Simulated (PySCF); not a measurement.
# triplet GaCl: levels of theory compared

Wanted: a comparison of 6 runs (U-r2SCAN/cc-pVTZ, UM06-2X/cc-pVTZ, UM06-L/cc-pVTZ, UPBE/cc-pVTZ, USCS-MP2/cc-pVTZ, UCCSD(T)/cc-pVTZ) of triplet GaCl. Input form: a Python script.

The results are computed with PySCF 2.14.0.

3 further runs of the same task are left out: 3 set aside as unsound or not needed.

**What is known from experiment.**

Q: How long is the bond?
A: Electronic spectroscopy of the gaseous diatomic gives an equilibrium length r_e of 2.2017 Å for ⁶⁹Ga³⁵Cl in its ¹Σ ground state, as compiled in a reference work [1].

Q: What is the vibrational frequency?
A: The compiled harmonic wavenumber ω_e is 365.3 cm⁻¹ for the same isotopologue and state, also from electronic spectroscopy [1]. It is the harmonic constant, not the observed fundamental.

Q: How strong is the bond?
A: The compiled dissociation energy D₀ of ⁶⁹Ga³⁵Cl is 475 kJ/mol [1]. An older compilation gives 4.9 eV [2], which is the same within rounding. A well depth calculated without spin-orbit coupling should lie above D₀ by roughly 12 kJ/mol, about 2 from zero-point energy and 10 from the spin-orbit lowering of the separated atoms.

Q: Where does the molecule absorb in the ultraviolet?
A: Molecular absorption spectrometry of the gas uses a band at 248.2 nm [2].

Q: What are the nuclear quadrupole couplings?
A: For gallium, a compiled microwave value of e²Qq is −84.7 MHz [3]; a second compilation lists the same magnitude, without the sign, for ⁶⁹Ga [4]. It is an old value and outdated: later work gives a larger magnitude, roughly 92 MHz. For chlorine, the compiled microwave value is −20 MHz [3], also old and doubtful, since later work gives a smaller magnitude.

Sources

[1] a printed reference work, on Group 13 diatomic hydrides and halides
[2] a printed reference work, on molecular absorption spectrometry of diatomic metal halides
[3] a printed reference work, on nuclear quadrupole coupling in group III compounds
[4] a printed reference work, on nuclear quadrupole resonance data for metal compounds

This is context; the session makes no direct comparison.

## (1) The molecule

GaCl: 2 atoms, total charge 0, spin state triplet. As SMILES of the parent species, `[Cl][Ga]`. The shape comes from GFN2-xTB, which is rough for such elements, and wasn't checked as a minimum. That shape belongs to the parent species and isn't relaxed for this state.

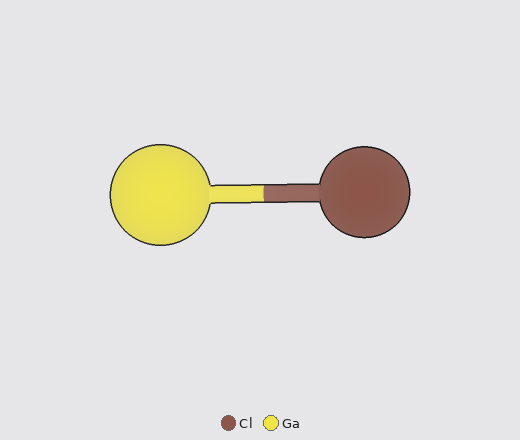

The structure, seen from a chosen angle (chlorine brown, gallium yellow).

## (2) The energy at U-r2SCAN/cc-pVTZ (run 1)

The input, mol.xyz:

```xyz
2

Cl     0.000000     0.000000     0.000000
Ga     0.000000     0.000000     2.168600
```

The input, calc.py:

```python
from pyscf import gto, dft

mol = gto.M(
    atom='mol.xyz',
    charge=0,
    spin=2,
    basis='cc-pvtz',
    verbose=4,
    max_memory=1860,
)

mf = dft.UKS(mol, xc='r2scan')
mf.conv_tol = 1e-10
mf.grids.level = 5
mf.kernel()
if not mf.converged:
    mf = mf.newton().run(mf.mo_coeff, mf.mo_occ)

e_final = mf.e_tot
print(f'total energy: {e_final:.8f} hartree')
```

Command:

```console
$ OMP_NUM_THREADS=1 python calc.py
```

Output:

```text
PySCF version 2.14.0

[INPUT] num. atoms = 2
[INPUT] num. electrons = 48
[INPUT] charge = 0
[INPUT] spin (= nelec alpha-beta = 2S) = 2
[INPUT] symmetry False subgroup None
[INPUT] Mole.unit = angstrom
[INPUT] Symbol           X                Y                Z      unit          X                Y                Z       unit  Magmom
[INPUT]  1 Cl     0.000000000000   0.000000000000   0.000000000000 AA    0.000000000000   0.000000000000   0.000000000000 Bohr   0.0
[INPUT]  2 Ga     0.000000000000   0.000000000000   2.168600000000 AA    0.000000000000   0.000000000000   4.098060073732 Bohr   0.0

nuclear repulsion = 128.597431594042
number of shells = 19
number of NR pGTOs = 170
number of NR cGTOs = 77
basis = cc-pvtz
ecp = {}

[... 39 lines left out ...]
[... the frontier-level lines of each cycle are left out ...]
[... 6 lines left out ...]
[... 11 lines left out ...]
[... 11 lines left out ...]
[... 11 lines left out ...]
[... 11 lines left out ...]
[... 11 lines left out ...]
[... 11 lines left out ...]
[... 11 lines left out ...]
[... 5 lines left out ...]

cycle= 17 E= -2385.00590514185  delta_E= -2.01e-10  |g|= 4.89e-06  |ddm|= 5.68e-05


cycle= 18 E= -2385.00590514196  delta_E= -1.16e-10  |g|= 4.89e-06  |ddm|= 3.37e-05


cycle= 19 E= -2385.00590514207  delta_E= -1.08e-10  |g|= 4.89e-06  |ddm|= 2.79e-05


cycle= 20 E= -2385.00590514212  delta_E= -5.09e-11  |g|= 4.89e-06  |ddm|= 1.61e-05


Extra cycle  E= -2385.00590514249  delta_E= -3.63e-10  |g|= 4.89e-06  |ddm|= 0.000103
converged SCF energy = -2385.00590514249  <S^2> = 2.0043213  2S+1 = 3.0028795
total energy: -2385.00590514 hartree
```

It took 37 s on 1 thread of Arm Neoverse V2, shared host; peak memory 0.4 GiB.

## (3) A single-point energy at UM06-2X/cc-pVTZ (run 2)

The input, calc.py:

```python
from pyscf import gto, dft

mol = gto.Mole()
mol.atom = '''
Cl     0.000000     0.000000     0.000000
Ga     0.000000     0.000000     2.168600
'''
mol.verbose = 3
mol.spin = 2
mol.basis = 'cc-pvtz'
mol.max_memory = 1860
mol.build()

mf = dft.UKS(mol)
mf.xc = 'm06-2x'
mf.grids.level = 5
mf.conv_tol = 1e-10
mf.kernel()
if not mf.converged:
    mf = mf.newton().run(mf.mo_coeff, mf.mo_occ)

e_final = mf.e_tot
print('E = %.10f Eh' % e_final)
```

Command:

```console
$ OMP_NUM_THREADS=1 python calc.py
```

Output:

```text
WARN: HOMO -0.0310818091938539 >= LUMO -0.255331245706005

WARN: HOMO -0.209767672825421 >= LUMO -0.262489501170405

WARN: HOMO -0.184580260471395 >= LUMO -0.213543169250516

WARN: HOMO -0.179671061627375 >= LUMO -0.206342674556782

WARN: HOMO -0.180057630856979 >= LUMO -0.209702419289783

WARN: HOMO -0.180843163464384 >= LUMO -0.214379716857375

WARN: HOMO -0.180856473133384 >= LUMO -0.213061953789784

WARN: HOMO -0.180938118943165 >= LUMO -0.21417428718657

WARN: HOMO -0.180972921156547 >= LUMO -0.214193233677779

WARN: HOMO -0.180972873300256 >= LUMO -0.214212810221224

WARN: HOMO -0.180974061852574 >= LUMO -0.214215157353802

WARN: HOMO -0.180973980742359 >= LUMO -0.214216659085095

WARN: HOMO -0.180973970401727 >= LUMO -0.214216589648163

converged SCF energy = -2385.03242330351  <S^2> = 2.0036396  2S+1 = 3.0024254
E = -2385.0324233035 Eh
```

Run time: 22 s. Hardware: 1 thread of Arm Neoverse V2, shared host; peak memory 0.4 GiB.

Runs 3 to 5 aren't shown in full; the table further down has their settings and results.

## (4) The energy at UCCSD(T)/cc-pVTZ (run 6)

The input, input.xyz:

```xyz
2

Cl     0.000000     0.000000     0.000000
Ga     0.000000     0.000000     2.168600
```

The input, job.py:

```python
from pyscf import gto, scf, cc

molecule = gto.M(
    atom='input.xyz',
    max_memory=1860,
    spin=2,
    basis='cc-pvtz',
    verbose=4,
)

mf = scf.UHF(molecule)
mf.conv_tol = 1e-10
mf.kernel()
if not mf.converged:
    mf = mf.newton().run(mf.mo_coeff, mf.mo_occ)

mycc = cc.CCSD(mf, frozen=14)
mycc.kernel()
e_t = mycc.ccsd_t()
e_final = mycc.e_tot + e_t
print('E(%s) = %.9f' % ('CCSD(T)', e_final))
```

Command:

```console
$ OMP_NUM_THREADS=1 python job.py
```

Output:

```text
PySCF version 2.14.0

[INPUT] num. atoms = 2
[INPUT] num. electrons = 48
[INPUT] charge = 0
[INPUT] spin (= nelec alpha-beta = 2S) = 2
[INPUT] symmetry False subgroup None
[INPUT] Mole.unit = angstrom
[INPUT] Symbol           X                Y                Z      unit          X                Y                Z       unit  Magmom
[INPUT]  1 Cl     0.000000000000   0.000000000000   0.000000000000 AA    0.000000000000   0.000000000000   0.000000000000 Bohr   0.0
[INPUT]  2 Ga     0.000000000000   0.000000000000   2.168600000000 AA    0.000000000000   0.000000000000   4.098060073732 Bohr   0.0

nuclear repulsion = 128.597431594042
number of shells = 19
number of NR pGTOs = 170
number of NR cGTOs = 77
basis = cc-pvtz
ecp = {}

[... 18 lines left out ...]
[... the frontier-level lines of each cycle are left out ...]
[... 3 lines left out ...]
[... 54 lines left out ...]
converged SCF energy = -2382.78339350299  <S^2> = 2.0064579  2S+1 = 3.0043021
[... 12 lines left out ...]
Init t2, MP2 energy = -0.286509525446163
[... 15 lines left out ...]
UCCSD converged
[... 2 lines left out ...]
E(CCSD(T)) = -2383.104652121
```

It took 46 s on 1 thread of Arm Neoverse V2, shared host; peak memory 0.82 GiB.

## (5) All runs side by side

```csv
run,level,integration grid,frozen core orbitals,energy (Eh),dipole moment (D) of the reference,HOMO energy (eV),⟨S²⟩,wall time
1,U-r2SCAN/cc-pVTZ,5,–,-2385.005905,1.60,-3.56,2.004,37 s
2,UM06-2X/cc-pVTZ,5,–,-2385.032423,1.72,-4.92,2.004,22 s
3,UM06-L/cc-pVTZ,5,–,-2384.975069,1.51,-3.19,2.003,23 s
4,UPBE/cc-pVTZ,5,–,-2384.565923,1.27,-3.25,2.002,11 s
5,USCS-MP2/cc-pVTZ,–,14,-2383.055328,2.24,-6.70,2.006,2.3 s
6,UCCSD(T)/cc-pVTZ,–,14,-2383.104652,2.24,-6.70,2.006,46 s
```

## (6) Results

| quantity | value |
| --- | --- |
| run 6: total energy | -2383.10465 Eh |
| run 6: dipole moment (Hartree–Fock density) | 2.24 D |
| run 6: HOMO energy (Hartree–Fock orbitals) (highest over α and β) | -6.70 eV |
| run 6: LUMO energy (Hartree–Fock orbitals) (lowest over α and β) | -1.19 eV |
| run 6: correlation energy (14 core orbitals frozen) | -321.3 mEh |
| run 6: (T) correction | -15.43 mEh |
| run 6: ⟨S²⟩ of the reference determinant | 2.006 |
| run 6: T1 diagnostic | 0.015 |

**Reading.** Over runs 1, 2, 3, 4 the dipole moment (its size) runs from 1.27 D (UPBE/cc-pVTZ) to 1.72 D (UM06-2X/cc-pVTZ). Totals of different functionals can't be ranked against each other. All runs together took 2.4 min, the longest 46 s.
